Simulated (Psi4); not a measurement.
**SiF4 (silicon tetrafluoride): HF/STO-3G**

What is the vertical electron affinity of SiF4 (silicon tetrafluoride) at HF/STO-3G? The job is set up through a QCSchema input.

Program for the calculation: Psi4 1.11.

6 further runs of the same task are left out: 4 that didn't finish, 2 set aside as unsound or not needed. Runs told in other sessions of the task aren't counted.

**Experimental background.**

The values below come from reference works and describe gaseous, tetrahedral SiF₄. The standard enthalpy of formation from the elements is −1615.0 ± 0.8 kJ/mol [1], and a second compilation gives −1614.95 ± 0.85 kJ/mol at 298.15 K [3], which is the same figure before rounding. An older value of −370 kcal/mol at 298.15 K [2] is less negative by some 16 kcal/mol, far outside those uncertainties, and is best set aside. For the Si–F bond length, 155.5 pm [7] stands beside an average of 1.561 ± 0.003 Å [8]. The usual value is close to 1.55 Å, which favours the shorter length and makes the longer one doubtful at the level of its stated uncertainty. The symmetric stretch ν₁ (A₁) is put at 800.8 cm⁻¹ [5] and 800 cm⁻¹ [6], and the antisymmetric stretch ν₃ (F₂) at 1029.6 [5], 1031 [4] and 1031.8 cm⁻¹ [6]. Of the bends, ν₂ (E) is given as 264.2 [5] and 268 cm⁻¹ [6], and ν₄ (F₂) as 388.7 [5], 389.4 [6] and 391 cm⁻¹ [4]. The widest disagreement among these frequencies is thus the 4 cm⁻¹ in ν₂, a mode that is forbidden in the infrared.

Photoelectron spectroscopy of the gas gives a Si 2p binding energy of 111.5 eV [9]. In soft X-ray absorption, Rydberg series converge to limits at 110.8 and 111.4 eV [11]; their separation of 0.6 eV matches the familiar spin–orbit splitting of Si 2p, so that they probably mark the 2p₃/₂ and 2p₁/₂ thresholds. Whether the photoelectron value is read as the 2p₃/₂ line or as the statistically weighted mean of the doublet, it lies about half an electronvolt or more above the corresponding energy from the series limits. It is the better guide to the absolute energy, because a series limit depends on the assignment and extrapolation of the series, whereas the splitting is less affected. The average dipole polarizability of the ground state is 5.45 × 10⁻²⁴ cm³ [10]. This is well above the purely electronic polarizability, roughly 3.3 × 10⁻²⁴ cm³, and the excess probably reflects the vibrational contribution of the strongly polar F₂ modes. A calculation with fixed nuclei omits that contribution and would fall far below the tabulated value.

Sources

[1] a printed reference work, on standard thermodynamic data of inorganic substances
[2] a printed reference work, on heats and free energies of formation of inorganic compounds
[3] a printed reference work, on standard thermochemical values of elements and compounds
[4] a printed reference work, on vibrational frequencies and rotational constants of small molecules
[5] a printed reference work, on vibrational frequencies of tetrahedral halogeno compounds
[6] a printed reference work, on vibrational frequencies of small polyatomic molecules
[7] a printed reference work, on bonding and geometry of period 3 fluorides
[8] a printed reference work, on bond lengths and angles of inorganic molecules
[9] a printed reference work, on core-level binding energies from photoelectron spectroscopy
[10] a printed reference work, on average electric dipole polarizabilities of molecules
[11] a printed reference work, on synchrotron absorption and photoionization spectroscopy of molecules

The runs below aren't set against these values.

**1. Starting point**

SiF4: 5 atoms, total charge 0, spin state singlet. As SMILES, `F[Si](F)(F)F`. The coordinates come from a PBE0-D4/def2-TZVP relaxation.

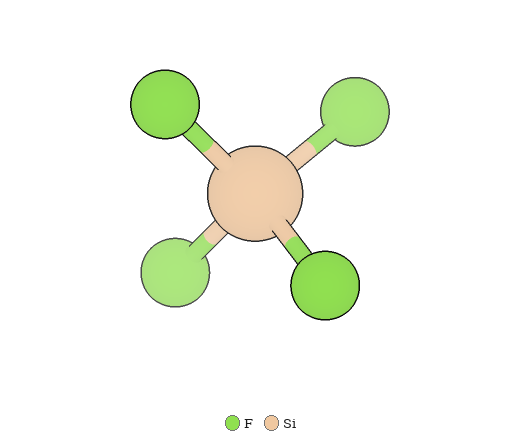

The structure, seen from a chosen angle (fluorine green, silicon light orange).

**2. Energy and forces at HF/STO-3G**

Input file input.json:

```json
{
 "schema_name": "qcschema_input",
 "schema_version": 1,
 "molecule": {
  "schema_name": "qcschema_molecule",
  "schema_version": 2,
  "symbols": ["F", "Si", "F", "F", "F"],
  "geometry": [0.27060878, -1.49653081, 2.52932283, 0.0, 0.0, 0.0, -1.97873223, 2.16264037, 0.34345772, -0.901834, -1.82889584, -2.13357638, 2.60995744, 1.16278628, -0.73920417],
  "molecular_charge": 0,
  "molecular_multiplicity": 1,
  "fix_symmetry": "c1",
  "fix_com": true,
  "fix_orientation": true
 },
 "driver": "gradient",
 "model": {
  "method": "hf",
  "basis": "STO-3G"
 },
 "keywords": {
  "reference": "rhf",
  "puream": true,
  "e_convergence": 1e-09,
  "d_convergence": 1e-08,
  "scf_type": "pk",
  "scf_properties": ["MULLIKEN_CHARGES", "DIPOLE", "LOWDIN_CHARGES"]
 }
}
```

Command:

```sh
$ psi4 --qcschema input.json -n 1 --memory 2200MB
```

stdout:

```text
Psi4 1.11 release

gradient() will perform analytic gradient computation.

   => Loading Basis Set <=

    Name: STO-3G
    Role: ORBITAL
    Keyword: BASIS

         ---------------------------------------------------------
                                   SCF
                              RHF Reference
                        1 Threads,   2098 MiB Core
         ---------------------------------------------------------

  ==> Geometry <==

    Molecular point group: c1
    Full point group: C1

    Geometry (in Bohr), charge = 0, multiplicity = 1:

       Center              X                  Y                   Z               Mass
    ------------   -----------------  -----------------  -----------------  -----------------
         F            0.270608780000    -1.496530810000     2.529322830000    18.998403162730
         SI           0.000000000000     0.000000000000     0.000000000000    27.976926534650
         F           -1.978732230000     2.162640370000     0.343457720000    18.998403162730
         F           -0.901834000000    -1.828895840000    -2.133576380000    18.998403162730
         F            2.609957440000     1.162786280000    -0.739204170000    18.998403162730

  Running in c1 symmetry.

  Rotational constants: A =      0.13642  B =      0.13642  C =      0.13642 [cm^-1]
  Rotational constants: A =   4089.80896  B =   4089.68736  C =   4089.67880 [MHz]
  Nuclear repulsion =  271.610939672797599

  Charge       = 0
  Multiplicity = 1
  Electrons    = 50
  Nalpha       = 25
  Nbeta        = 25

  ==> Algorithm <==

  SCF Algorithm Type is PK.
  DIIS enabled.
  MOM disabled.
  Fractional occupation disabled.
  Guess Type is SAD.
  Energy threshold   = 1.00e-09
  Density threshold  = 1.00e-08
  Integral threshold = 1.00e-12

  ==> Primary Basis <==

  Basis Set: STO-3G
    Blend: STO-3G
    Number of shells: 17
    Number of basis functions: 29
    Number of Cartesian functions: 29
    Spherical Harmonics?: true
    Max angular momentum: 1

  ==> Integral Setup <==

  Using in-core PK algorithm.
   Calculation information:
      Number of atoms:                   5
      Number of AO shells:              17
      Number of primitives:             51
      Number of atomic orbitals:        29
      Number of basis functions:        29

      Integral cutoff                 1.00e-12
      Number of threads:                 1

  Performing in-core PK
  Using 189660 doubles for integral storage.
  We computed 10254 shell quartets total.
  Whereas there are 11781 unique shell quartets.

  ==> DiskJK: Disk-Based J/K Matrices <==

    J tasked:                  Yes
    K tasked:                  Yes
    wK tasked:                  No
    Memory [MiB]:             1573
    Schwarz Cutoff:          1E-12

  Minimum eigenvalue in the overlap matrix is 3.5735819943E-01.
  Reciprocal condition number of the overlap matrix is 2.0661134059E-01.
    Using symmetric orthogonalization.

  ==> Pre-Iterations <==

  SCF Guess: Superposition of Atomic Densities via on-the-fly atomic UHF (no occupation information).

   -------------------------
    Irrep   Nso     Nmo
   -------------------------
     A         29      29
   -------------------------
    Total      29      29
   -------------------------

  ==> Iterations <==

                        Total Energy        Delta E     RMS |[F,P]|

   @RHF iter SAD:  -675.98412572144662   -6.75984e+02   0.00000e+00
   @RHF iter   1:  -677.69886455719495   -1.71474e+00   1.38138e-02 ADIIS/DIIS
   @RHF iter   2:  -677.84121504760913   -1.42350e-01   2.31008e-03 ADIIS/DIIS
   @RHF iter   3:  -677.84482311220813   -3.60806e-03   6.95182e-04 ADIIS/DIIS
   @RHF iter   4:  -677.84540531416860   -5.82202e-04   8.96700e-05 DIIS
   @RHF iter   5:  -677.84541538855069   -1.00744e-05   8.00255e-06 DIIS
   @RHF iter   6:  -677.84541544619458   -5.76439e-08   5.29368e-07 DIIS
   @RHF iter   7:  -677.84541544642275   -2.28169e-10   5.82157e-08 DIIS
   @RHF iter   8:  -677.84541544642570   -2.95586e-12   3.55657e-09 DIIS
  Energy and wave function converged.

  ==> Post-Iterations <==

    Orbital Energies [Eh]
    ---------------------

    Doubly Occupied:

       1A    -68.149725     2A    -25.860542     3A    -25.860248
       4A    -25.860247     5A    -25.860247     6A     -6.127632
       7A     -4.154255     8A     -4.154255     9A     -4.154254
      10A     -1.523475    11A     -1.473621    12A     -1.473619
      13A     -1.473619    14A     -0.670689    15A     -0.580278
      16A     -0.580277    17A     -0.580277    18A     -0.478636
      19A     -0.478634    20A     -0.461773    21A     -0.461773
      22A     -0.461773    23A     -0.442370    24A     -0.442369
      25A     -0.442369

    Virtual:

      26A      0.445963    27A      0.578244    28A      0.578245
      29A      0.578267

    Final Occupation by Irrep:
              A
    DOCC [    25 ]
    NA   [    25 ]
    NB   [    25 ]

  @RHF Final Energy:  -677.84541544642570

   => Energetics <=

    Nuclear Repulsion Energy =            271.6109396727975991
    One-Electron Energy =               -1494.4988007602441940
    Two-Electron Energy =                 545.0424456410210041
    Total Energy =                       -677.8454154464257044

Computation Completed

Properties will be evaluated at   0.000000,   0.000000,   0.000000 [a0]

Properties computed using the SCF density matrix

 Multipole Moments:

 ------------------------------------------------------------------------------------
     Multipole            Electronic (a.u.)      Nuclear  (a.u.)        Total (a.u.)
 ------------------------------------------------------------------------------------

 L = 1.  Multiply by 2.5417464519 to convert [e a0] to [Debye]
 Dipole X            :          0.0000005           -0.0000001            0.0000004
 Dipole Y            :          0.0000011           -0.0000000            0.0000011
 Dipole Z            :         -0.0000003           -0.0000000           -0.0000003
 Magnitude           :                                                    0.0000012

 ------------------------------------------------------------------------------------
  Mulliken Charges: (a.u.)
   Center  Symbol    Alpha    Beta     Spin     Total
       1     F     4.67830  4.67830  0.00000 -0.35660
       2    SI     6.28681  6.28681  0.00000  1.42638
       3     F     4.67830  4.67830  0.00000 -0.35660
       4     F     4.67830  4.67830  0.00000 -0.35660
       5     F     4.67830  4.67830  0.00000 -0.35660

   Total alpha = 25.00000, Total beta = 25.00000, Total charge =  0.00000

  Lowdin Charges: (a.u.)
   Center  Symbol    Alpha    Beta     Spin     Total
       1     F     4.64772  4.64772  0.00000 -0.29544
       2    SI     6.40912  6.40912  0.00000  1.18177
       3     F     4.64772  4.64772  0.00000 -0.29544
       4     F     4.64772  4.64772  0.00000 -0.29544
       5     F     4.64772  4.64772  0.00000 -0.29544

  Total alpha = 25.00000, Total beta = 25.00000, Total charge =  0.00000

	total time  =          1 seconds =       0.02 minutes

         ------------------------------------------------------------
                                   SCF GRAD
         ------------------------------------------------------------

  ==> Geometry <==

    Molecular point group: c1
    Full point group: C1

    Geometry (in Bohr), charge = 0, multiplicity = 1:

       Center              X                  Y                   Z               Mass
    ------------   -----------------  -----------------  -----------------  -----------------
         F            0.270608780000    -1.496530810000     2.529322830000    18.998403162730
         SI           0.000000000000     0.000000000000     0.000000000000    27.976926534650
         F           -1.978732230000     2.162640370000     0.343457720000    18.998403162730
         F           -0.901834000000    -1.828895840000    -2.133576380000    18.998403162730
         F            2.609957440000     1.162786280000    -0.739204170000    18.998403162730

  Nuclear repulsion =  271.610939672797599

  ==> Basis Set <==

  Basis Set: STO-3G
    Blend: STO-3G
    Number of shells: 17
    Number of basis functions: 29
    Number of Cartesian functions: 29
    Spherical Harmonics?: true
    Max angular momentum: 1

  ==> DirectJKGrad: Integral-Direct SCF Gradients <==

    Gradient:                    1
    J tasked:                  Yes
    K tasked:                  Yes
    wK tasked:                  No
    Integrals threads:           1
    Schwarz Cutoff:          1E-12

  -Total Gradient:
     Atom            X                  Y                   Z
    ------   -----------------  -----------------  -----------------
       1       -0.001742156779     0.009627026576    -0.016267788867
       2       -0.000001633277    -0.000004354716     0.000001041986
       3        0.012723760849    -0.013907933544    -0.002206395485
       4        0.005802288542     0.011763636225     0.013721853437
       5       -0.016782259337    -0.007478374542     0.004751288929

	total time  =          0 seconds =       0.00 minutes

    Psi4 run time: 0:00:00.92
```

The result, in JSON:

```text
{
 "driver": "gradient",
 "model": {
  "method": "hf",
  "basis": "STO-3G"
 },
 "success": true,
 "return_result": [-0.0017421567790590169, 0.009627026576331257, -0.016267788867420196, -1.633276519266702e-06, -4.354716446039464e-06, 1.0419856547767836e-06, 0.012723760849211119, -0.01390793354357922, -0.0022063954845348427, 0.005802288542122391, 0.011763636225079449, 0.013721853436782283, -0.016782259336753674, -0.007478374542004812, 0.004751288928596616],
 "properties": {
  "calcinfo_nbasis": 29,
  "calcinfo_nmo": 29,
  "calcinfo_nalpha": 25,
  "calcinfo_nbeta": 25,
  "calcinfo_natom": 5,
  "nuclear_repulsion_energy": 271.6109396727976,
  "return_energy": -677.8454154464257,
  "return_gradient": [-0.0017421567790590169, 0.009627026576331257, -0.016267788867420196, -1.633276519266702e-06, -4.354716446039464e-06, 1.0419856547767836e-06, 0.012723760849211119, -0.01390793354357922, -0.0022063954845348427, 0.005802288542122391, 0.011763636225079449, 0.013721853436782283, -0.016782259336753674, -0.007478374542004812, 0.004751288928596616],
  "scf_one_electron_energy": -1494.4988007602442,
  "scf_two_electron_energy": 545.042445641021,
  "scf_dipole_moment": [4.279810958962571e-07, 1.1272165537645762e-06, -2.697437251342194e-07],
  "scf_total_energy": -677.8454154464257,
  "scf_total_gradient": [-0.0017421567790590169, 0.009627026576331257, -0.016267788867420196, -1.633276519266702e-06, -4.354716446039464e-06, 1.0419856547767836e-06, 0.012723760849211119, -0.01390793354357922, -0.0022063954845348427, 0.005802288542122391, 0.011763636225079449, 0.013721853436782283, -0.016782259336753674, -0.007478374542004812, 0.004751288928596616],
  "scf_iterations": 8
 }
}
```

Wall time 2.5 s (1 thread of Intel Xeon Platinum 8375C at 2.90GHz (Ice Lake), shared host); peak memory 0.18 GiB.

(Part 1 of 2 ends here.)
